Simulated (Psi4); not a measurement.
# TPSS/6-31G(d) (density fitting with cc-pvtz-jkfit, spherical functions, sweep point 4) run of GeO (SMILES [O]=[Ge])

What is the vertical ionisation energy of GeO at TPSS/6-31G* (density fitting with cc-pvtz-jkfit, spherical functions, sweep point 4)? 

Program for the calculation: Psi4 1.11.

2 further runs of the same task are left out: 2 for a known fault of the program.

**Experimental background.**

Germanium monoxide is a closed-shell diatomic with ten valence electrons, isovalent with CO and SiO, and it has a short, strong and polar multiple bond.

The equilibrium Ge–O distance in the X ¹Σ⁺ ground state, compiled from spectroscopy, is 1.625 Å [2]. Two other reference works give 1.651 Å [3] and 1.650 Å [4] for the gaseous molecule. These are old values, too long by about 0.03 Å, and the shorter distance is the one to set beside a computed equilibrium geometry.

The harmonic wavenumber ωₑ of the ground state is 986.49 cm⁻¹, also a compiled spectroscopic value [2]. The observed stretching fundamental of ⁷⁴Ge¹⁶O in an inert gas matrix is 973 cm⁻¹ [5]. The two are different quantities: anharmonicity lowers the fundamental by roughly 9 cm⁻¹, and the matrix can shift it further. A harmonic calculation therefore belongs beside ωₑ.

For the strength of the bond, reference works give 669 kJ/mol [6] and, in an older compilation, a dissociation energy of 6.89 eV [7]; on a common scale they differ by about 4 kJ/mol. Both are somewhat higher than the later accepted value of roughly 660 kJ/mol. The polarity of the bond appears in a total dipole moment of 3.282 D for the gaseous molecule [1].

The compiled standard entropy of the gas, 219.91 J/(mol K) [8], is an old value, lower than later tables by about 4 J/(mol K).

Sources

[1] a printed reference work, on electric dipole moments of small molecules
[2] a printed reference work, on spectroscopic constants of ground-state diatomic molecules
[3] a printed reference work, on bond energies and lengths of gaseous monoxides
[4] a printed reference work, on bond properties of heteronuclear diatomic molecules
[5] a printed reference work, on vibrational frequencies of diatomic molecules and radicals
[6] a printed reference work, on melting points, boiling points and bond dissociation energies
[7] a printed reference work, on electron affinities and diatomic molecule dissociation energies
[8] a printed reference work, on germanium electrode potentials and thermodynamic data

The runs below aren't set against these values.

**1. The molecule**

The species is GeO (2 atoms), meant as a singlet with charge 0. As SMILES, `[O]=[Ge]`. The shape comes from GFN2-xTB, which is rough for such elements, and wasn't checked as a minimum.

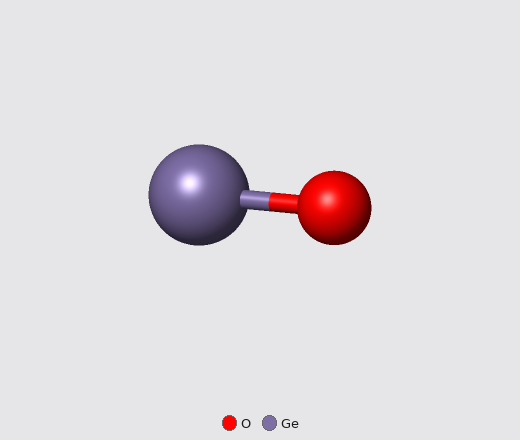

Viewed from a chosen angle; oxygen red, germanium purple.

**2. A single-point energy at TPSS/6-31G(d) (density fitting with cc-pvtz-jkfit, spherical functions, sweep point 4)**

Contents of run.py:

```python
import psi4

psi4.set_memory('1600 MB')
psi4.set_num_threads(1)
psi4.core.set_output_file('run.log', False)

m = psi4.geometry("""
0 1
O      0.000000     0.000000     0.000000
Ge     0.000000     0.000000     1.576490
symmetry c1
""")

psi4.set_options({
    'basis': '6-31G*',
    'puream': True,
    'scf_type': 'df',
    'dft_radial_points': 99,
    'dft_spherical_points': 590,
    'df_basis_scf': 'cc-pvtz-jkfit',
})

e, wfn = psi4.energy("tpss", return_wfn=True)
print(f'total energy {e:.8f} hartree = {e * 27.211386:.5f} eV')
```

Command:

```sh
$ python run.py
```

run.log:

```text
[...]
  Running in c1 symmetry.
[...]
  Nuclear repulsion =   85.931002373323025
[...]
  Multiplicity = 1
[...]
  Nalpha       = 20
  Nbeta        = 20
[...]
    Number of basis functions: 46
[...]
   @DF-RKS iter   1: -2150.62311401951547   -2.03031e+00   5.91045e-02 ADIIS/DIIS
[...]
   @DF-RKS iter  10: -2151.91911861378048   -2.33354e-08   1.87482e-07 DIIS
[...]
    Orbital Energies [Eh]
    ---------------------
    Doubly Occupied:
       1A   -397.724990     2A    -49.337870     3A    -43.879495
       4A    -43.879495     5A    -43.875477     6A    -18.900391
       7A     -6.071761     8A     -4.261056     9A     -4.261056
      10A     -4.252351    11A     -1.128842    12A     -1.117132
      13A     -1.117131    14A     -1.111545    15A     -1.111545
      16A     -0.860252    17A     -0.417744    18A     -0.287213
      19A     -0.287213    20A     -0.266118
[...]
  @DF-RKS Final Energy: -2151.91911861378048
   => Energetics <=
    Nuclear Repulsion Energy =             85.9310023733230253
    One-Electron Energy =               -3168.0572156420930696
    Two-Electron Energy =                1017.7411444661719315
    DFT Exchange-Correlation Energy =     -87.5340498111823280
    Empirical Dispersion Energy =           0.0000000000000000
    VV10 Nonlocal Energy =                  0.0000000000000000
    Total Energy =                      -2151.9191186137804834
[...]
 Multipole Moments:
 ------------------------------------------------------------------------------------
     Multipole            Electronic (a.u.)      Nuclear  (a.u.)        Total (a.u.)
 ------------------------------------------------------------------------------------
 L = 1.  Multiply by 2.5417464519 to convert [e a0] to [Debye]
 Dipole X            :         -0.0000000            0.0000000           -0.0000000
 Dipole Y            :         -0.0000000            0.0000000           -0.0000000
 Dipole Z            :          3.6050211           -2.6350897            0.9699314
 Magnitude           :                                                    0.9699314
[...]
```

The script printed:

```text
total energy -2151.91911861 hartree = -58556.70178 eV
```

It took 6.9 s on 1 thread of Intel Xeon Platinum 8375C at 2.90GHz (Ice Lake), shared host; peak memory 0.53 GiB.

**3. The doublet cation, same level**

Contents of calc.py:

```python
import psi4

psi4.set_memory('1600 MB')
psi4.set_num_threads(1)
psi4.core.set_output_file('output.dat', False)

molecule = psi4.geometry("""
1 2
O      0.000000     0.000000     0.000000
Ge     0.000000     0.000000     1.576490
symmetry c1
""")

psi4.set_options({
    'basis': '6-31G*',
    'reference': 'uks',
    'puream': True,
    'scf_type': 'df',
    'dft_radial_points': 99,
    'dft_spherical_points': 590,
    'df_basis_scf': 'cc-pvtz-jkfit',
    'maxiter': 150,
})

E = psi4.energy('tpss', molecule=molecule)
print(f'tpss energy: {E:.10f} Eh')
for k, v in sorted(psi4.core.scalar_variables().items()):
    print(f'{k:45s} {v:18.10f}')
```

Command:

```sh
$ python calc.py
```

output.dat:

```text
[...]
  Running in c1 symmetry.
[...]
  Nuclear repulsion =   85.931002373323025
[...]
  Multiplicity = 2
[...]
  Nalpha       = 20
  Nbeta        = 19
[...]
    Number of basis functions: 46
[...]
   @DF-UKS iter   1: -2150.27443899991567   -1.68163e+00   5.85592e-02 ADIIS/DIIS
[...]
   @DF-UKS iter  10: -2151.51368903863158   -3.85930e-08   5.28378e-07 DIIS
[...]
   @S^2 Observed:                7.553351330E-01
[...]
    Orbital Energies [Eh]
    ---------------------
    Alpha Occupied:
       1A   -398.092076     2A    -49.700285     3A    -44.241758
       4A    -44.241758     5A    -44.240185     6A    -19.256381
       7A     -6.433390     8A     -4.620330     9A     -4.620329
      10A     -4.618688    11A     -1.494234    12A     -1.473921
      13A     -1.473920    14A     -1.473837    15A     -1.473837
      16A     -1.206299    17A     -0.761062    18A     -0.618510
      19A     -0.603384    20A     -0.603382
    Alpha Virtual:
      21A     -0.387295    22A     -0.387294    23A     -0.235434
      24A     -0.115660    25A     -0.046528    26A     -0.046527
[...]
  @DF-UKS Final Energy: -2151.51368903863158
   => Energetics <=
    Nuclear Repulsion Energy =             85.9310023733230253
    One-Electron Energy =               -3154.0171116361289023
    Two-Electron Energy =                1003.7936702110712304
    DFT Exchange-Correlation Energy =     -87.2212499868968081
    Empirical Dispersion Energy =           0.0000000000000000
    VV10 Nonlocal Energy =                  0.0000000000000000
    Total Energy =                      -2151.5136890386315827
[...]
 Multipole Moments:
 ------------------------------------------------------------------------------------
     Multipole            Electronic (a.u.)      Nuclear  (a.u.)        Total (a.u.)
 ------------------------------------------------------------------------------------
 L = 1.  Multiply by 2.5417464519 to convert [e a0] to [Debye]
 Dipole X            :         -0.0000003            0.0000000           -0.0000003
 Dipole Y            :         -0.0000000            0.0000000           -0.0000000
 Dipole Z            :          3.6885164           -2.6350897            1.0534267
 Magnitude           :                                                    1.0534267
[...]
```

Standard output:

```text
tpss energy: -2151.5136890386 Eh
CURRENT ENERGY                                  -2151.5136890386
CURRENT REFERENCE ENERGY                        -2151.5136890386
DD SOLVATION ENERGY                                 0.0000000000
DFT FUNCTIONAL TOTAL ENERGY                     -2151.5136890386
DFT TOTAL ENERGY                                -2151.5136890386
DFT VV10 ENERGY                                     0.0000000000
DFT XC ENERGY                                     -87.2212499869
GRID ELECTRONS ALPHA                               20.0000000361
GRID ELECTRONS BETA                                19.0000000336
GRID ELECTRONS TOTAL                               39.0000000697
NUCLEAR REPULSION ENERGY                           85.9310023733
ONE-ELECTRON ENERGY                             -3154.0171116361
PCM POLARIZATION ENERGY                             0.0000000000
PE ENERGY                                           0.0000000000
SCF ITERATION ENERGY                            -2151.5136890386
SCF ITERATIONS                                     10.0000000000
SCF TOTAL ENERGY                                -2151.5136890386
TWO-ELECTRON ENERGY                              1003.7936702111
XC GRID RADIAL POINTS                              99.0000000000
XC GRID SPHERICAL POINTS                          590.0000000000
XC GRID TOTAL POINTS                           110891.0000000000
```

It took 9.9 s on 1 thread of Intel Xeon Platinum 8375C at 2.90GHz (Ice Lake), shared host; peak memory 0.53 GiB.

**4. Outcome**

Level: TPSS/6-31G* (density fitting with cc-pvtz-jkfit, spherical functions, sweep point 4).

```
                                          quantity           value
                         singlet GeO: total energy  -2151.91912 Eh
                        singlet GeO: dipole moment          2.47 D
                          singlet GeO: HOMO energy        -7.24 eV
                          singlet GeO: LUMO energy        -2.53 eV
                        singlet GeO: HOMO–LUMO gap         4.71 eV
                      doublet cation: total energy  -2151.51369 Eh
doublet cation: HOMO energy (highest over α and β)       -16.10 eV
 doublet cation: LUMO energy (lowest over α and β)       -14.82 eV
                              doublet cation: ⟨S²⟩           0.755
vertical ionisation energy (to the doublet cation)       11.032 eV
```

In words: Removing an electron at fixed nuclei costs 11.03 eV (254 kcal/mol). −ε(HOMO) before ionisation, 7.24 eV, is 3.79 eV below this ionisation energy.
